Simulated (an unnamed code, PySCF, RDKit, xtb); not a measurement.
# Which structure has the formula PF5?

Given the formula PF5 and nothing else, which arrangement of the atoms is the most stable in the gas at 298.15 K, and what are its properties?

The funnel: GFN2-xTB relaxations, single points with a density functional, relaxations at PBE0-D3(BJ)/def2-SVP, harmonic vibrations, and a last energy at a higher level. All values are calculated.

## (1) Drawing up candidates

All bonding patterns within simple valence rules are listed by program: one Lewis structure each, at most two rings and one unusual centre or charged pair. O–O, O–halogen and N–halogen bonds and N–N–N chains are not drawn. That gives 1 candidate.

```
label        SMILES     spin
 c071  FP(F)(F)(F)F  singlet
```

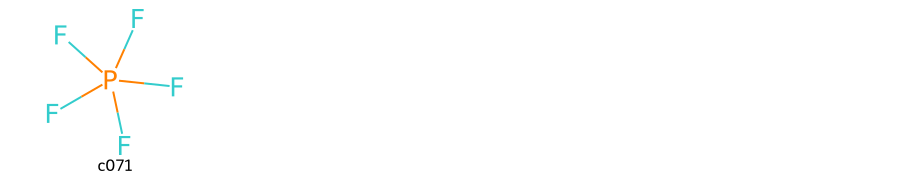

Structural formulas of the candidates.

Candidates are built by distance geometry, with a force field where one applies, in up to four conformers (letters a to d). 6 starts with atoms placed at random are added, to find patterns that the rules miss.

## (2) Search with GFN2-xTB

All 8 starts are relaxed the same way. One of them, c071b (enumerated, embedded by distance geometry and UFF), in full:

Input file start.xyz:

```xyz
6
c071b
F      0.313421     0.144225     0.654119
F     -1.827518    -0.982707     0.095156
F     -0.867767     2.101248    -0.426837
F     -2.810021     1.331931     0.344458
F     -1.841968    -0.730986    -0.691970
P     -1.303707     0.556065     0.179223
```

On the command line:

```sh
$ xtb start.xyz --gfn 2 --opt
```

Standard output (excerpt; [...] marks lines left out):

```text
* xtb version 6.7.1
[...]
          :  # basis functions                  30          :
[...]
          :  # electrons                        40          :
[...]
          :  Hamiltonian                  GFN2-xTB          :
[...]
          :  net charge                          0          :
          :  unpaired electrons                  0          :
[...]
   *** convergence criteria satisfied after 13 iterations ***
[...]
   *** GEOMETRY OPTIMIZATION CONVERGED AFTER 28 ITERATIONS ***
[...]
   *** convergence criteria satisfied after 3 iterations ***
[...]
         ::                     SUMMARY                     ::
         :::::::::::::::::::::::::::::::::::::::::::::::::::::
         :: total energy             -26.371995902059 Eh    ::
         :: gradient norm              0.000958611614 Eh/a0 ::
         :: HOMO-LUMO gap             12.454372486700 eV    ::
         ::.................................................::
         :: SCC energy               -26.418958793507 Eh    ::
         :: -> isotropic ES            0.083166712596 Eh    ::
         :: -> anisotropic ES         -0.002730125538 Eh    ::
         :: -> anisotropic XC         -0.013515341269 Eh    ::
         :: -> dispersion             -0.003206299110 Eh    ::
         :: repulsion energy           0.046962891447 Eh    ::
         :: add. restraining           0.000000000000 Eh    ::
         :: total charge              -0.000000000000 e     ::
         :::::::::::::::::::::::::::::::::::::::::::::::::::::
[...]
        20        2.0000           -0.5558783             -15.1262 (HOMO)
        21                         -0.0981886              -2.6718 (LUMO)
[...]
     #   Z          covCN         q      C6AA      α(0)
     1   9 F        0.742    -0.219    11.435     3.994
     2   9 F        0.742    -0.291    12.223     4.129
     3   9 F        0.742    -0.291    12.223     4.129
     4   9 F        0.742    -0.218    11.433     3.993
     5   9 F        0.742    -0.219    11.439     3.994
     6  15 P        3.702     1.238   115.703    19.322
[...]
     #   Z sym  total        # sym  WBO       # sym  WBO       # sym  WBO
 ---------------------------------------------------------------------------
     1   9 F    1.222 --     6 P    1.082
     2   9 F    1.123 --     6 P    0.977
     3   9 F    1.123 --     6 P    0.977
     4   9 F    1.223 --     6 P    1.082
     5   9 F    1.222 --     6 P    1.080
     6  15 P    5.199 --     4 F    1.082     1 F    1.082     5 F    1.080
                             2 F    0.977     3 F    0.977
 ---------------------------------------------------------------------------
[...]
molecular dipole:
                 x           y           z       tot (Debye)
 q only:       -0.001       0.000       0.000
   full:       -0.002      -0.000      -0.001       0.007
molecular quadrupole (traceless):
[...]
          | TOTAL ENERGY              -26.371995902059 Eh   |
          | GRADIENT NORM               0.000958611614 Eh/α |
          | HOMO-LUMO GAP              12.454372486700 eV   |
           -------------------------------------------------
[...]
```

## (3) What the search left

4 of the 8 relaxations converged. 4 distinct structures remain:

```
label   start  SMILES after     spin  energy (kcal/mol)        note
c071b   drawn  FP(F)(F)(F)F  singlet                0.0            
 c680  random     FF.FP(F)F  singlet              129.2  fell apart
 c628  random     FF.FP(F)F  singlet              129.3  fell apart
 c276  random     FF.FP(F)F  singlet              129.3  fell apart
```

## (4) Second filter: single points

A choice of the minima (the low ones first, few conformers of a pattern, up to a cap) and the lowest that fell apart get a single point at r2SCAN-D4/def2-SVP on the tight-binding geometry, and one at HF/STO-3G for comparison. The lowest singlets are also tried as triplets at the same geometry (label ending in t). The first, c071b:

Input file input.yaml:

```yaml
crystal:
  periodic: [false, false, false]
  atoms:
    - symbol: F
      position_ang: [-0.043440, 0.279396, 0.801719]
    - symbol: F
      position_ang: [-1.906686, -0.939984, 0.699318]
    - symbol: F
      position_ang: [-0.876450, 1.743601, -0.656826]
    - symbol: F
      position_ang: [-2.575994, 1.183085, 0.669674]
    - symbol: F
      position_ang: [-1.544879, -0.249370, -1.384608]
    - symbol: P
      position_ang: [-1.390111, 0.403048, 0.024872]
basis:
  gaussian:
    orbitals: def2-SVP
scf:
  lower_state_search: "off"
hamiltonian:
  xc: {name: r2SCAN}
  dispersion: d4
```

On the command line:

```sh
$ dft run input.yaml --threads 1 --pin off --max-ram 2610MiB --events-out events.jsonl --progress --plain --runs-dir runs
```

Standard output (excerpt; [...] marks lines left out):

```text
Warning: RAYON_NUM_THREADS=1 ignored (pool sized by the plan → 1); use --threads N
Functional definition: r2SCAN
  name "r2SCAN"
[...]
947 factors; their error is unknown
[...]
mean field -22856.57759030 eV, -839.9637336989 hartree, gradient 3.3e-6 eV, S^2 0.000000; 0 other end points of the search recorded, 0 dependent functions left out
reference -22856.57759337 eV, -839.9637338115 hartree; 30, 30 occupied and 58, 58 virtual orbitals, 947 factors
Total energy: -22856.60470834 eV, -839.9647302685 hartree
Checks for a lower state left out: stability, starts, cluster_reference, orbital_swaps, neighbouring_geometries, increment
```

Wall time 5.7 s (1 thread of AMD EPYC (Zen 3), shared host).

Relative energies in kcal/mol, each column from its lowest structure that stays in one piece:

```
 label        SMILES     spin  GFN2-xTB  HF/STO-3G  r2SCAN-D4/def2-SVP
 c071b  FP(F)(F)(F)F  singlet       0.0        0.0                 0.0
  c680     FF.FP(F)F  singlet     129.2       -6.5               145.8
c071bt  FP(F)(F)(F)F  triplet         –          –               224.8
```

## (5) Third filter: density-functional geometries

2 candidates are relaxed at PBE0-D3(BJ)/def2-SVP (chosen among the lowest in one piece, with other spins of them); 1 did not finish. The first, c071b:

Input file input.yaml:

```yaml
crystal:
  periodic: [false, false, false]
  atoms:
    - {symbol: F, position_ang: [-0.043440, 0.279396, 0.801719]}
    - {symbol: F, position_ang: [-1.906686, -0.939984, 0.699318]}
    - {symbol: F, position_ang: [-0.876450, 1.743601, -0.656826]}
    - {symbol: F, position_ang: [-2.575994, 1.183085, 0.669674]}
    - {symbol: F, position_ang: [-1.544879, -0.249370, -1.384608]}
    - {symbol: P, position_ang: [-1.390111, 0.403048, 0.024872]}
basis:
  gaussian:
    orbitals: def2-SVP
hamiltonian:
  xc: pbe0
  dispersion: d3bj
scf:
  lower_state_search: off
relax:
  f_tol: 0.003
```

On the command line:

```sh
$ dft run input.yaml --threads 1 --pin off --max-ram 2610MiB --events-out events.jsonl --progress --plain --runs-dir runs
```

Standard output (excerpt; [...] marks lines left out):

```text
Warning: RAYON_NUM_THREADS=1 ignored (pool sized by the plan → 1); use --threads N
[...]
Functional definition: PBE0
  name "PBE0"
[...]
879 factors; integrals over basis functions are off by at most 2.1e-4 eV
[...]
mean field -22846.46834096 eV, -839.5922256377 hartree, gradient 1.4e-6 eV, S^2 0.000000; 0 other end points of the search recorded, 0 dependent functions left out
[...]
reference -22846.46834992 eV, -839.5922259671 hartree; 30, 30 occupied and 58, 58 virtual orbitals, 879 factors
relax step   1: F+E_penalty+E_count = -22846.55007775 eV  Δ(F+E_penalty+E_count) = +0.000e0 eV  max|allowed force component| = 3.226e-1 eV/Å  Δτ_max = 0.0000 Å  (14 SCF iters, accepted)
[...]
relax step   3: F+E_penalty+E_count = -22846.55585539 eV  Δ(F+E_penalty+E_count) = -1.821e-3 eV  max|allowed force component| = 1.123e-2 eV/Å  Δτ_max = 0.0053 Å  (20 SCF iters, accepted)
[...]
relax step   4: F+E_penalty+E_count = -22846.55595720 eV  Δ(F+E_penalty+E_count) = -1.018e-4 eV  max|allowed force component| = 5.383e-4 eV/Å  Δτ_max = 0.0069 Å  (19 SCF iters, accepted)
Total energy: -22846.55596611 eV, -839.5954458027 hartree
Atom 0 at    -0.032892     0.274992     0.801863 Å, force     0.000312    -0.000213    -0.000241 eV/Å
Atom 1 at    -1.905844    -0.942290     0.705228 Å, force     0.000082    -0.000045     0.000440 eV/Å
Atom 2 at    -0.873583     1.748759    -0.654271 Å, force     0.000261     0.000267     0.000251 eV/Å
Atom 3 at    -2.587809     1.186587     0.666361 Å, force    -0.000427    -0.000154    -0.000538 eV/Å
Atom 4 at    -1.547813    -0.251555    -1.390679 Å, force    -0.000249     0.000179     0.000130 eV/Å
Atom 5 at    -1.389620     0.403284     0.025647 Å, force     0.000021    -0.000034    -0.000043 eV/Å
Dipole moment:    -0.000038    -0.000015    -0.000060 e Å
Checks for a lower state left out: stability, starts, cluster_reference, orbital_swaps, neighbouring_geometries, increment
```

Wall time 24 s (1 thread of AMD EPYC (Zen 3), shared host).

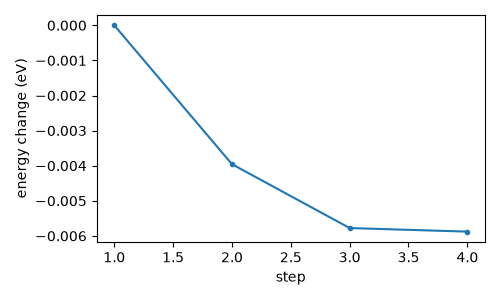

Energy along the run, all evaluated steps.

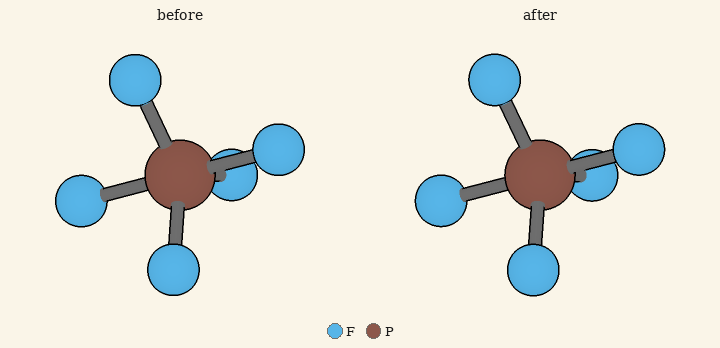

Before and after, at one scale.

After the run. Bond lengths: F1–P6 1.568 Å, F2–P6 1.593 Å, F3–P6 1.593 Å, F4–P6 1.568 Å, F5–P6 1.568 Å. Angles: F1–P6–F2 90.0°, F1–P6–F3 90.0°, F1–P6–F4 120.0°, F1–P6–F5 120.0°, F2–P6–F3 180.0°, F2–P6–F4 90.0°, F2–P6–F5 90.0°, F3–P6–F4 90.0°, F3–P6–F5 90.0°, F4–P6–F5 120.0°.

## (6) The relaxed candidates

```
label     spin  r2SCAN-D4/def2-SVP (kcal/mol)  PBE0-D3(BJ)/def2-SVP, relaxed (kcal/mol)  time
c071b  singlet                            0.0                                       0.0  24 s
```

## (7) Harmonic analysis of the finalists

The lowest few in one piece go on as finalists. Harmonic vibrations at PBE0-D3(BJ)/def2-SVP test each finalist and give the zero-point energy and the thermal terms. The first, c071b:

Input file input.yaml:

```yaml
crystal:
  periodic: [false, false, false]
  atoms:
    - symbol: F
      position_ang: [-0.032892, 0.274992, 0.801863]
    - symbol: F
      position_ang: [-1.905844, -0.942290, 0.705228]
    - symbol: F
      position_ang: [-0.873583, 1.748759, -0.654271]
    - symbol: F
      position_ang: [-2.587809, 1.186587, 0.666361]
    - symbol: F
      position_ang: [-1.547813, -0.251555, -1.390679]
    - symbol: P
      position_ang: [-1.389620, 0.403284, 0.025647]
basis:
  gaussian: {orbitals: def2-SVP}
hamiltonian: {xc: pbe0, dispersion: d3bj}
scf: {lower_state_search: "off"}
phonons: {}
```

On the command line:

```sh
$ dft run input.yaml --threads 1 --pin off --max-ram 2610MiB --events-out events.jsonl --progress --plain --runs-dir runs
```

Standard output (excerpt; [...] marks lines left out):

```text
Warning: RAYON_NUM_THREADS=1 ignored (pool sized by the plan → 1); use --threads N
Functional definition: PBE0
  name "PBE0"
[...]
879 factors; integrals over basis functions are off by at most 2.4e-4 eV
[...]
mean field -22846.47431235 eV, -839.5924450823 hartree, gradient 1.9e-6 eV, S^2 0.000000; 0 other end points of the search recorded, 0 dependent functions left out
[...]
reference -22846.47432126 eV, -839.5924454097 hartree; 30, 30 occupied and 58, 58 virtual orbitals, 879 factors
[...]
879 factors; integrals over basis functions are off by at most 2.4e-4 eV
mean field -22846.47428926 eV, -839.5924442338 hartree, gradient 1.8e-6 eV, S^2 0.000000; 0 other end points of the search recorded, 0 dependent functions left out
[...]
reference -22846.47429816 eV, -839.5924445611 hartree; 30, 30 occupied and 58, 58 virtual orbitals, 879 factors
[...]
879 factors; integrals over basis functions are off by at most 2.4e-4 eV
[...]
reference -22846.47409172 eV, -839.5924369745 hartree; 30, 30 occupied and 58, 58 virtual orbitals, 879 factors
Total energy: -22846.55596608 eV, -839.5954458018 hartree
Atom 0 at    -0.032892     0.274992     0.801863 Å, force     0.000319    -0.000237    -0.000227 eV/Å
Atom 1 at    -1.905844    -0.942290     0.705228 Å, force     0.000104    -0.000070     0.000436 eV/Å
Atom 2 at    -0.873583     1.748759    -0.654271 Å, force     0.000241     0.000287     0.000255 eV/Å
Atom 3 at    -2.587809     1.186587     0.666361 Å, force    -0.000397    -0.000134    -0.000566 eV/Å
Atom 4 at    -1.547813    -0.251555    -1.390679 Å, force    -0.000253     0.000157     0.000119 eV/Å
Atom 5 at    -1.389620     0.403284     0.025647 Å, force    -0.000014    -0.000003    -0.000016 eV/Å
Dipole moment:    -0.000038    -0.000016    -0.000060 e Å
Vibrations: 151.78 152.21 486.05 486.20 514.26 514.33 550.86 681.61 804.99 1029.74 1033.58 1033.62 cm⁻¹, zero-point energy 0.461175 eV
Checks for a lower state left out: stability, starts, cluster_reference, orbital_swaps, neighbouring_geometries, increment
```

It took 2 min on 1 thread of AMD EPYC (Zen 3), shared host.

## (8) Zero-point energy and free-energy terms

At 298.15 K and 1 atm, ideal gas, rigid rotor and harmonic oscillator:

```
label        SMILES     spin  point group  lowest mode (cm⁻¹)  zero-point (kcal/mol)  G − E (kcal/mol)
c071b  FP(F)(F)(F)F  singlet          D3h                 152                   10.6              -7.0
```

## (9) The final energy

Single points at CCSD(T)/def2-SVP + MP2/def2-TZVPP - MP2/def2-SVP on the refined geometries decide the order.

c071b, CCSD(T)/def2-SVP:

Input file input.yaml:

```yaml
crystal:
  periodic: [false, false, false]
  atoms:
    - {symbol: F, position_ang: [-0.032892, 0.274992, 0.801863]}
    - {symbol: F, position_ang: [-1.905844, -0.942290, 0.705228]}
    - {symbol: F, position_ang: [-0.873583, 1.748759, -0.654271]}
    - {symbol: F, position_ang: [-2.587809, 1.186587, 0.666361]}
    - {symbol: F, position_ang: [-1.547813, -0.251555, -1.390679]}
    - {symbol: P, position_ang: [-1.389620, 0.403284, 0.025647]}
basis:
  gaussian: {orbitals: def2-SVP}
correlation: {method: ccsd_t, frozen_orbitals: {F: 1, P: 5}}
```

On the command line:

```sh
$ dft run input.yaml --threads 1 --pin off --max-ram 2610MiB --events-out events.jsonl --progress --plain --runs-dir runs
```

Standard output (excerpt; [...] marks lines left out):

```text
Warning: RAYON_NUM_THREADS=1 ignored (pool sized by the plan → 1); use --threads N
Functional definition: HF
  name "HF"
[...]
802 factors; integrals over basis functions are off by at most 7.6e-4 eV
[...]
mean field -22790.42233524 eV, -837.5325729170 hartree, gradient 1.9e-6 eV, S^2 0.000000; 0 other end points of the search recorded, 0 dependent functions left out
10 core orbitals not correlated: weight in the atoms' cores, before any rotation towards them, 1.000 or more for the frozen orbitals, at most 0.000 for the correlated occupied ones
reference -22790.42233524 eV, -837.5325729170 hartree; 20, 20 occupied and 58, 58 virtual orbitals, 802 factors
second order -28.61793228 eV of doubles, -0.00000000 eV of singles
cycle   1  -28.18259307 eV  change    4.4e-1 eV  update   1.1e-1
[...]
cycle   9  -28.81270969 eV  change    4.9e-7 eV  update   4.2e-6
perturbative correction -0.47810794 eV, -0.0175701428 hartree
Total energy: -22819.71315287 eV, -838.6089906108 hartree
```

Run time: 18 s. Hardware: 1 thread of AMD EPYC (Zen 3), shared host.

## (10) c071b at MP2/def2-TZVPP

input.yaml, as its differences from that of step 9:

```diff
@@ -10,3 +10,6 @@
 basis:
-  gaussian: {orbitals: def2-SVP}
-correlation: {method: ccsd_t, frozen_orbitals: {F: 1, P: 5}}
+  gaussian:
+    orbitals: def2-TZVPP
+correlation:
+  method: mp2
+  frozen_orbitals: {F: 1, P: 5}
```

On the command line:

```sh
$ dft run input.yaml --threads 1 --pin off --max-ram 2610MiB --events-out events.jsonl --progress --plain --runs-dir runs
```

Standard output:

```text
Warning: RAYON_NUM_THREADS=1 ignored (pool sized by the plan → 1); use --threads N
Functional definition: HF
  name "HF"
  exchange = exact_x
  correlation = 0
1289 factors; integrals over basis functions are off by at most 1.1e-3 eV
mean field evaluation 1: about -22807.2971 eV, gradient 5.5e1 eV
mean field evaluation 2: about -22807.6303 eV, gradient 5.6e1 eV
mean field evaluation 4: about -22812.3111 eV, gradient 2.8e0 eV
mean field evaluation 8: about -22812.3648 eV, gradient 1.1e-1 eV
mean field -22812.36487046 eV, -838.3389462130 hartree, gradient 2.1e-6 eV, S^2 0.000000; 0 other end points of the search recorded, 0 dependent functions left out
10 core orbitals not correlated: weight in the atoms' cores, before any rotation towards them, 1.000 or more for the frozen orbitals, at most 0.000 for the correlated occupied ones
reference -22812.36487046 eV, -838.3389462130 hartree; 20, 20 occupied and 167, 167 virtual orbitals, 1289 factors
second order -38.30667900 eV of doubles, -0.00000000 eV of singles
Total energy: -22850.67154945 eV, -839.7466907009 hartree
```

It took 18 s on 1 thread of AMD EPYC (Zen 3), shared host; peak memory 0.4 GiB.

## (11) Free energies and the winner

Energies in kcal/mol from c071b; G adds the thermal terms to the CCSD(T)/def2-SVP + MP2/def2-TZVPP - MP2/def2-SVP energy. The columns left of the relaxed level are at the tight-binding geometries.

```
label        SMILES     spin  GFN2-xTB  HF/STO-3G  r2SCAN-D4/def2-SVP  PBE0-D3(BJ)/def2-SVP  HF/def2-SVP  MP2/def2-SVP  CCSD(T)/def2-SVP + MP2/def2-TZVPP - MP2/def2-SVP    G  share at equilibrium     T1
c071b  FP(F)(F)(F)F  singlet       0.0        0.0                 0.0                   0.0          0.0           0.0                                               0.0  0.0               100.0 %  0.011
```

Lowest found: c071b, `FP(F)(F)(F)F`, a singlet of point group D3h. Bond lengths: F1–P6 1.568 Å, F2–P6 1.593 Å, F3–P6 1.593 Å, F4–P6 1.568 Å, F5–P6 1.568 Å. Angles: F1–P6–F2 90.0°, F1–P6–F3 90.0°, F1–P6–F4 120.0°, F1–P6–F5 120.0°, F2–P6–F3 180.0°, F2–P6–F4 90.0°, F2–P6–F5 90.0°, F3–P6–F4 90.0°, F3–P6–F5 90.0°, F4–P6–F5 120.0°.

```xyz
6

F    -0.0329    0.2750    0.8019
F    -1.9058   -0.9423    0.7052
F    -0.8736    1.7488   -0.6543
F    -2.5878    1.1866    0.6664
F    -1.5478   -0.2516   -1.3907
P    -1.3896    0.4033    0.0256
```

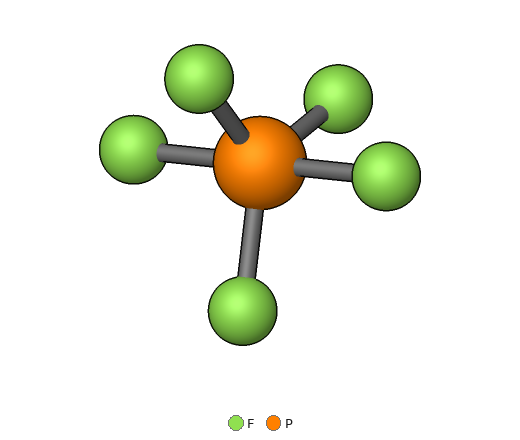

The lowest structure found, seen from a chosen angle (fluorine green, phosphorus orange).

## (12) Density, orbitals and dipole (PBE0/def2-TZVPD)

input.yaml, as its differences from that of step 10:

```diff
@@ -11,5 +11,5 @@
   gaussian:
-    orbitals: def2-TZVPP
-correlation:
-  method: mp2
-  frozen_orbitals: {F: 1, P: 5}
+    orbitals: def2-TZVPD
+hamiltonian:
+  xc: {name: PBE0}
+output: {forces: true, orbitals: {seedname: orbitals}}
```

On the command line:

```sh
$ dft run input.yaml --threads 1 --pin off --max-ram 2610MiB --events-out events.jsonl --progress --plain --runs-dir runs
```

Standard output (excerpt; [...] marks lines left out):

```text
Warning: RAYON_NUM_THREADS=1 ignored (pool sized by the plan → 1); use --threads N
Functional definition: PBE0
  name "PBE0"
[...]
1277 factors; their error is unknown
[...]
mean field -22867.92175770 eV, -840.3806241615 hartree, gradient 9.6e-6 eV, S^2 0.000000; 0 other end points of the search recorded, 0 dependent functions left out
[...]
reference -22867.92180219 eV, -840.3806257965 hartree; 30, 30 occupied and 213, 213 virtual orbitals, 1277 factors
Total energy: -22867.92180219 eV, -840.3806257965 hartree
Atom 0 at    -0.032892     0.274992     0.801863 Å, force    -0.926406     0.087346    -0.530520 eV/Å
Atom 1 at    -1.905844    -0.942290     0.705228 Å, force     0.220349     0.573956    -0.289545 eV/Å
Atom 2 at    -0.873583     1.748759    -0.654271 Å, force    -0.219905    -0.573759     0.290273 eV/Å
Atom 3 at    -2.587809     1.186587     0.666361 Å, force     0.817885    -0.535159    -0.438296 eV/Å
Atom 4 at    -1.547813    -0.251555    -1.390679 Å, force     0.107721     0.447345     0.967285 eV/Å
Atom 5 at    -1.389620     0.403284     0.025647 Å, force     0.000356     0.000270     0.000805 eV/Å
Dipole moment:    -0.000029    -0.000010    -0.000042 e Å
```

Wall time 35 s (1 thread of AMD EPYC (Zen 3), shared host); peak memory 0.67 GiB.

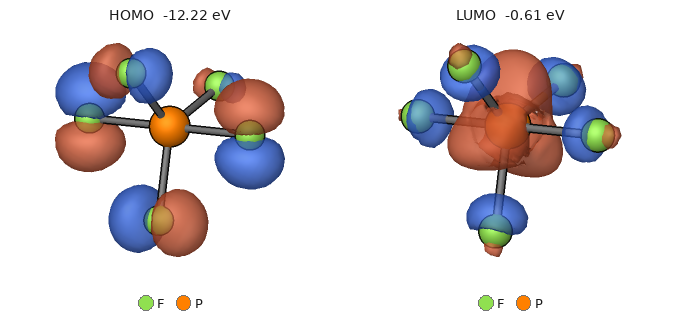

Frontier orbitals of this run, surfaces at ±0.2 Å^-3/2.

(Part 1 of 2 ends here.)
